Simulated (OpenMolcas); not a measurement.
# HS (SMILES [SH]), step by step

Wanted: a series of 9 runs (ROHF/3-21G, CASSCF(7,5)/3-21G, CASPT2(7,5)/3-21G, CASPT2[IPEA 0](7,5)/3-21G, SC-NEVPT2(7,5)/3-21G, PC-NEVPT2(7,5)/3-21G, MC-PDFT[tPBE](7,5)/3-21G, MRCI(7,5)/3-21G, and more) of HS. 

The results are computed with OpenMolcas 26.06.

**Experimental background.**

HS is a diatomic radical with a single S–H σ bond and an unpaired electron in a π orbital that is essentially a sulfur 3p lone-pair orbital. All values here are taken from reference works.

The ground-state bond length is 1.341 Å [9], in line with the usual equilibrium distance. The harmonic frequency of the same state is 2697.0 cm⁻¹ [9]; this is an older value, and later measurements run from about the same figure to some 15 cm⁻¹ above it. The bond dissociation energy D₀ is given as 3.53 eV [8], which is low against the usual value of about 3.6 eV. As a D₀, it is smaller than the well depth of a calculated potential curve by the zero-point energy, about 0.17 eV.

The bond is only weakly polar, with a dipole moment of 0.758 D [7].

Removing an electron from the π shell takes 10.4219 ± 0.0004 eV [4]. Adding one fills that shell and gives closed-shell HS⁻; the electron affinity is listed as 2.319 ± 0.01 eV [5] and as 2.314 eV [6], a difference that lies within the uncertainty of the first.

For the gas-phase enthalpy of formation, the values are 143.0 ± 0.8 kJ/mol at 298 K [3], 138.5 ± 8 kJ/mol at 298 K [2] and 145 ± 20 kJ/mol [1]. They span 6.5 kJ/mol and agree within their uncertainties, the first being much the most tightly bounded.

Sources

[1] a printed reference work, on thermochemical and electrochemical data tables
[2] a printed reference work, on heats of formation of free radicals
[3] a printed reference work, on enthalpies of formation of free radicals
[4] a printed reference work, on ionisation energies of gas-phase atoms and small molecules
[5] a printed reference work, on electron affinities from negative-ion charge transfer reactions
[6] a printed reference work, on electron affinities and ionization of atoms and molecules
[7] a printed reference work, on electric dipole moments of small molecules
[8] a printed reference work, on spectroscopic constants of diatomic molecules
[9] a printed reference work, on ab initio calculations of small molecule properties

This is context; the session makes no direct comparison.

## (1) The structure to begin with

HS: 2 atoms, total charge 0, spin state doublet. As SMILES, `[SH]`. The S1–H2 distance was set to 1.663 Å, away from the relaxed value.

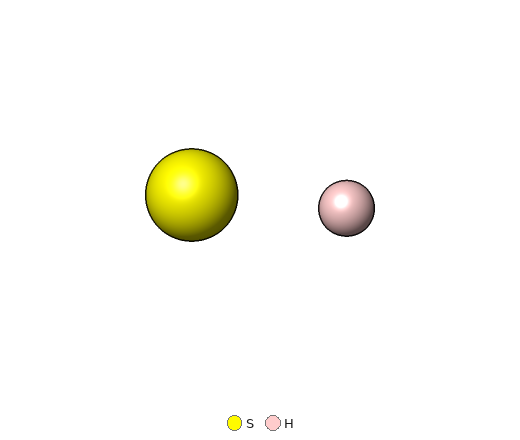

The structure, seen from a chosen angle (sulfur yellow, hydrogen pink).

## (2) The energy at ROHF/3-21G (run 1)

geom.xyz

```xyz
2

S      0.852035    -0.278512     0.438145
H     -0.568010     0.185670    -0.292090
```

step1.input

```
* HS Hartree-Fock

&GATEWAY
  BASLIB
  $CurrDir
  COORD
  geom.xyz
  BASIS
  3-21G
  GROUP
  NoSym

&SEWARD

&SCF
  UHF
  SPIN
  2
  PRORBITALS
  1 1

&RASSCF
  FILEORB
  $Project.UnaOrb
  SPIN
  2
  NACTEL
  1 0 0
  INACTIVE
  8
  RAS2
  1
  OUTORBITALS
  Canonical
  ORBLISTING
  Nothing
```

The basis set 3-21G is read from a file made from the Basis Set Exchange's data (not shown).

On the command line:

```
$ export MOLCAS_MEM=1860
$ pymolcas step1.input > step1.log
```

Output:

```text
--- Start Module: gateway ---
[...]
--- Stop Module: gateway /rc=_RC_ALL_IS_WELL_ ---
[...]
      Basis functions           15
[...]
--- Start Module: scf ---
[...]
       Convergence after  12 Iterations
[...]
::    Total SCF energy                               -396.0942152943
[...]
      Total spin, S                                     0.5244234268
[...]
--- Stop Module: scf /rc=_RC_ALL_IS_WELL_ ---
--- Start Module: rasscf ---
[...]
      Number of active orbitals                  1
[...]
      Spin quantum number                      0.5
[...]
      Active orbitals                            1
[...]
      Number of CSFs                             1
[...]
      Number of root(s) required                 1
[...]
      Convergence after  6 iterations
[...]
      printout of CI-coefficients larger than  0.05 for root  1
      energy=    -396.092517
      conf/sym  1     Coeff  Weight
             1  u   1.00000 1.00000
      Natural orbitals and occupation numbers for root  1
      sym 1:   1.000000
      ************************************************************************************************************************
      *                                                    Final results                                                     *
[...]
::    RASSCF root number  1 Total energy:   -396.09251728
[...]
      Total electronic charge=   17.000000
      Total            charge=   -0.000000
[...]
      Dipole Moment (debye):
      Origin of the operator (angstrom)=    0.8086   -0.2643    0.4158
                   X= -9.3023E-01               Y=  3.0407E-01               Z= -4.7836E-01           Total=  1.0893E+00
      Quadrupole Moment (debye*angstrom):
[...]
--- Stop Module: rasscf /rc=_RC_ALL_IS_WELL_ ---
[...]
```

Wall time 3 s (1 thread of Intel Xeon Platinum 8259CL at 2.50GHz (Skylake/Cascade Lake), shared host); peak memory 0.37 GiB.

## (3) A single-point energy at CASSCF(7,5)/3-21G (run 2)

geom.xyz is that of step 2.

step2.inp

```
>>> EXPORT MOLCAS_PRINT=2

&gateway
 baslib = $CurrDir
 coord = geom.xyz
 basis = 3-21G
 group = NoSym

&seward

&rasscf
 fileorb = $CurrDir/step1.RasOrb
 spin = 2
 nactel = 7 0 0
 inactive = 5
 ras2 = 5
 orblisting = Nothing
```

The basis set 3-21G is read from a file made from the Basis Set Exchange's data (not shown).

On the command line:

```
$ export MOLCAS_MEM=1860
$ pymolcas step2.inp > step2.log
```

Output:

```text
--- Start Module: gateway ---
[...]
--- Stop Module: gateway /rc=_RC_ALL_IS_WELL_ ---
--- Start Module: seward ---
[...]
      Basis functions           15
--- Stop Module: seward /rc=_RC_ALL_IS_WELL_ ---
--- Start Module: rasscf ---
[...]
      Number of active orbitals                  5
[...]
      Spin quantum number                      0.5
[...]
      Active orbitals                            5
[...]
      Number of CSFs                            40
[...]
      Number of root(s) required                 1
[...]
      Convergence after  7 iterations
[...]
      printout of CI-coefficients larger than  0.05 for root  1
      energy=    -396.124977
      conf/sym  11111     Coeff  Weight
             1  222u0  -0.97835 0.95717
             8  2u2du  -0.05697 0.00325
            22  202u2  -0.19344 0.03742
      Natural orbitals and occupation numbers for root  1
      sym 1:   1.998654   1.920819   1.999593   1.000000   0.080935
      ************************************************************************************************************************
      *                                                    Final results                                                     *
[...]
::    RASSCF root number  1 Total energy:   -396.12497662
[...]
      Total electronic charge=   17.000000
      Total            charge=   -0.000000
[...]
      Dipole Moment (debye):
      Origin of the operator (angstrom)=    0.8086   -0.2643    0.4158
                   X= -7.3429E-01               Y=  2.4002E-01               Z= -3.7760E-01           Total=  8.5987E-01
      Quadrupole Moment (debye*angstrom):
[...]
--- Stop Module: rasscf /rc=_RC_ALL_IS_WELL_ ---
[...]
```

Wall time 2.3 s (1 thread of Intel Xeon Platinum 8259CL at 2.50GHz (Skylake/Cascade Lake), shared host); peak memory 0.37 GiB.

Run 3 isn't shown in full; the table further down has it.

## (4) The energy at CASPT2[IPEA 0](7,5)/3-21G (run 4)

geom.xyz is that of step 3.

step4.input

```
&GATEWAY
 BasLib = $CurrDir
 Coord = geom.xyz
 Basis = 3-21G
 Group = NoSym

&SEWARD

&RASSCF
 FileOrb = $CurrDir/step2.RasOrb
 Spin = 2
 Nactel = 7 0 0
 Inactive = 5
 Ras2 = 5
 OrbListing = Nothing

&CASPT2
 IPEA = 0
 Imaginary = 0.1
 Frozen = 5
```

The basis set 3-21G is read from a file made from the Basis Set Exchange's data (not shown).

On the command line:

```
$ export MOLCAS_MEM=1860
$ pymolcas step4.input > step4.log
```

Output:

```text
--- Start Module: gateway ---
[...]
--- Stop Module: gateway /rc=_RC_ALL_IS_WELL_ ---
[...]
      Basis functions           15
[...]
--- Start Module: rasscf ---
[...]
      Number of active orbitals                  5
[...]
      Spin quantum number                      0.5
[...]
      Active orbitals                            5
[...]
      Number of CSFs                            40
[...]
      Number of root(s) required                 1
[...]
      Convergence after  4 iterations
[...]
      printout of CI-coefficients larger than  0.05 for root  1
      energy=    -396.124977
      conf/sym  11111     Coeff  Weight
             1  222u0  -0.97835 0.95717
             8  2u2du  -0.05697 0.00325
            22  202u2  -0.19344 0.03742
      Natural orbitals and occupation numbers for root  1
      sym 1:   1.998654   1.920818   1.999593   1.000000   0.080935
      ************************************************************************************************************************
      *                                                    Final results                                                     *
[...]
::    RASSCF root number  1 Total energy:   -396.12497662
[...]
      Total electronic charge=   17.000000
      Total            charge=   -0.000000
[...]
      Dipole Moment (debye):
      Origin of the operator (angstrom)=    0.8086   -0.2643    0.4158
                   X= -7.3429E-01               Y=  2.4002E-01               Z= -3.7760E-01           Total=  8.5987E-01
      Quadrupole Moment (debye*angstrom):
[...]
--- Stop Module: rasscf /rc=_RC_ALL_IS_WELL_ ---
--- Start Module: caspt2 ---
[...]
 ###    WARNING: User changed nr of frozen orbitals.                         ###
 ###############################################################################
[...]
      E2 (Variational):          -0.0261952716
      Total energy:            -396.1511718949
[...]
      Reference weight:           0.98846
[...]
::    CASPT2 Root  1     Total energy:   -396.15117189
[...]
--- Stop Module: caspt2 /rc=_RC_ALL_IS_WELL_ ---
[...]
```

It took 2.3 s on 1 thread of Intel Xeon Platinum 8259CL at 2.50GHz (Skylake/Cascade Lake), shared host; peak memory 0.37 GiB.

Runs 5 to 8 aren't shown in full; the table further down has their settings and results.

## (5) The energy at MRACPF(7,5)/3-21G (run 9)

geom.xyz is that of step 4.

step9.inp

```
* HS MR-ACPF

&gateway
 baslib=$CurrDir
 coord=geom.xyz
 basis=3-21G
 group=NoSym

&seward

&rasscf
 fileorb=$CurrDir/step2.RasOrb
 spin=2
 nactel=7 0 0
 inactive=5
 ras2=5
 orblisting=Nothing

&motra
 lumorb
 frozen=5

&guga
 electrons=7
 spin=2
 inactive=0
 active=5
 ciall=1

&mrci
 acpf
```

The basis set 3-21G is read from a file made from the Basis Set Exchange's data (not shown).

On the command line:

```
$ export MOLCAS_MEM=1860
$ pymolcas step9.inp > step9.log
```

Output:

```text
--- Start Module: gateway ---
[...]
--- Stop Module: gateway /rc=_RC_ALL_IS_WELL_ ---
[...]
      Basis functions           15
[...]
      Number of active orbitals                  5
[...]
      Spin quantum number                      0.5
[...]
      Active orbitals                            5
[...]
      Number of CSFs                            40
[...]
      Number of root(s) required                 1
[...]
      Convergence after  4 iterations
[...]
      printout of CI-coefficients larger than  0.05 for root  1
      energy=    -396.124977
      conf/sym  11111     Coeff  Weight
             1  222u0  -0.97835 0.95717
             8  2u2du  -0.05697 0.00325
            22  202u2  -0.19344 0.03742
      Natural orbitals and occupation numbers for root  1
      sym 1:   1.998654   1.920818   1.999593   1.000000   0.080935
      ************************************************************************************************************************
      *                                                    Final results                                                     *
[...]
::    RASSCF root number  1 Total energy:   -396.12497662
[...]
      Dipole Moment (debye):
      Origin of the operator (angstrom)=    0.8086   -0.2643    0.4158
                   X= -7.3429E-01               Y=  2.4002E-01               Z= -3.7760E-01           Total=  8.5987E-01
      Quadrupole Moment (debye*angstrom):
[...]
      *** WARNING: Default frozen orbitals is overwritten by user input.
      *** Default values:   5
[...]
--- Start Module: guga ---
[...]
--- Stop Module: guga /rc=_RC_ALL_IS_WELL_ ---
--- Start Module: mrci ---
[...]
       USE THE DEFAULT ACPF G-VALUE GFAC=  0.28571428571428570
[...]
    MR ACPF CALCULATION.
[...]
            REFERENCE CI ENERGY:  -396.12497662
[...]
        ACPF CORRELATION ENERGY:    -0.03093887
                    ACPF ENERGY:  -396.15591549
[...]
      Total electronic charge=   17.000000
      Total            charge=    0.000000
[...]
  ACPF State   1     Total energy:   -396.15591549
[...]
--- Stop Module: mrci /rc=_RC_ALL_IS_WELL_ ---
[...]
```

It took 2.6 s on 1 thread of Intel Xeon Platinum 8259CL at 2.50GHz (Skylake/Cascade Lake), shared host; peak memory 0.37 GiB.

## (6) Overview of the runs

```tsv
run	level	active rule	inactive	energy (Eh)	dipole moment (D) of the reference	wall time
1	ROHF/3-21G	–	–	-396.092517	1.09	3 s
2	CASSCF(7,5)/3-21G	full valence	5	-396.124977	0.86	2.3 s
3	CASPT2(7,5)/3-21G	full valence	5	-396.150393	0.86	2.4 s
4	CASPT2[IPEA 0](7,5)/3-21G	full valence	5	-396.151172	0.86	2.3 s
5	SC-NEVPT2(7,5)/3-21G	full valence	5	-396.147638	0.86	2.4 s
6	PC-NEVPT2(7,5)/3-21G	full valence	5	-396.147947	0.86	2.4 s
7	MC-PDFT[tPBE](7,5)/3-21G	full valence	5	-396.554672	0.86	2.9 s
8	MRCI(7,5)/3-21G	full valence	5	-396.155560	0.86	2.6 s
9	MRACPF(7,5)/3-21G	full valence	5	-396.155915	0.86	2.6 s
```

## (7) Results

```
                                                quantity          value
                  run 9, MRACPF(7,5)/3-21G: total energy  -396.15592 Eh
run 9, MRACPF(7,5)/3-21G: dipole moment (CASSCF density)         0.86 D
```

What this shows: Below the ROHF energy at the same shape and in the same basis (3-21G): CASSCF(7,5) -32.5 mEh; CASPT2(7,5) -57.9 mEh; CASPT2[IPEA 0](7,5) -58.7 mEh; SC-NEVPT2(7,5) -55.1 mEh; PC-NEVPT2(7,5) -55.4 mEh; MRCI(7,5) -63.0 mEh. Active-space methods hold only the correlation inside their space unless a perturbation or CI step follows. All runs together took 23 s, the longest 3 s.
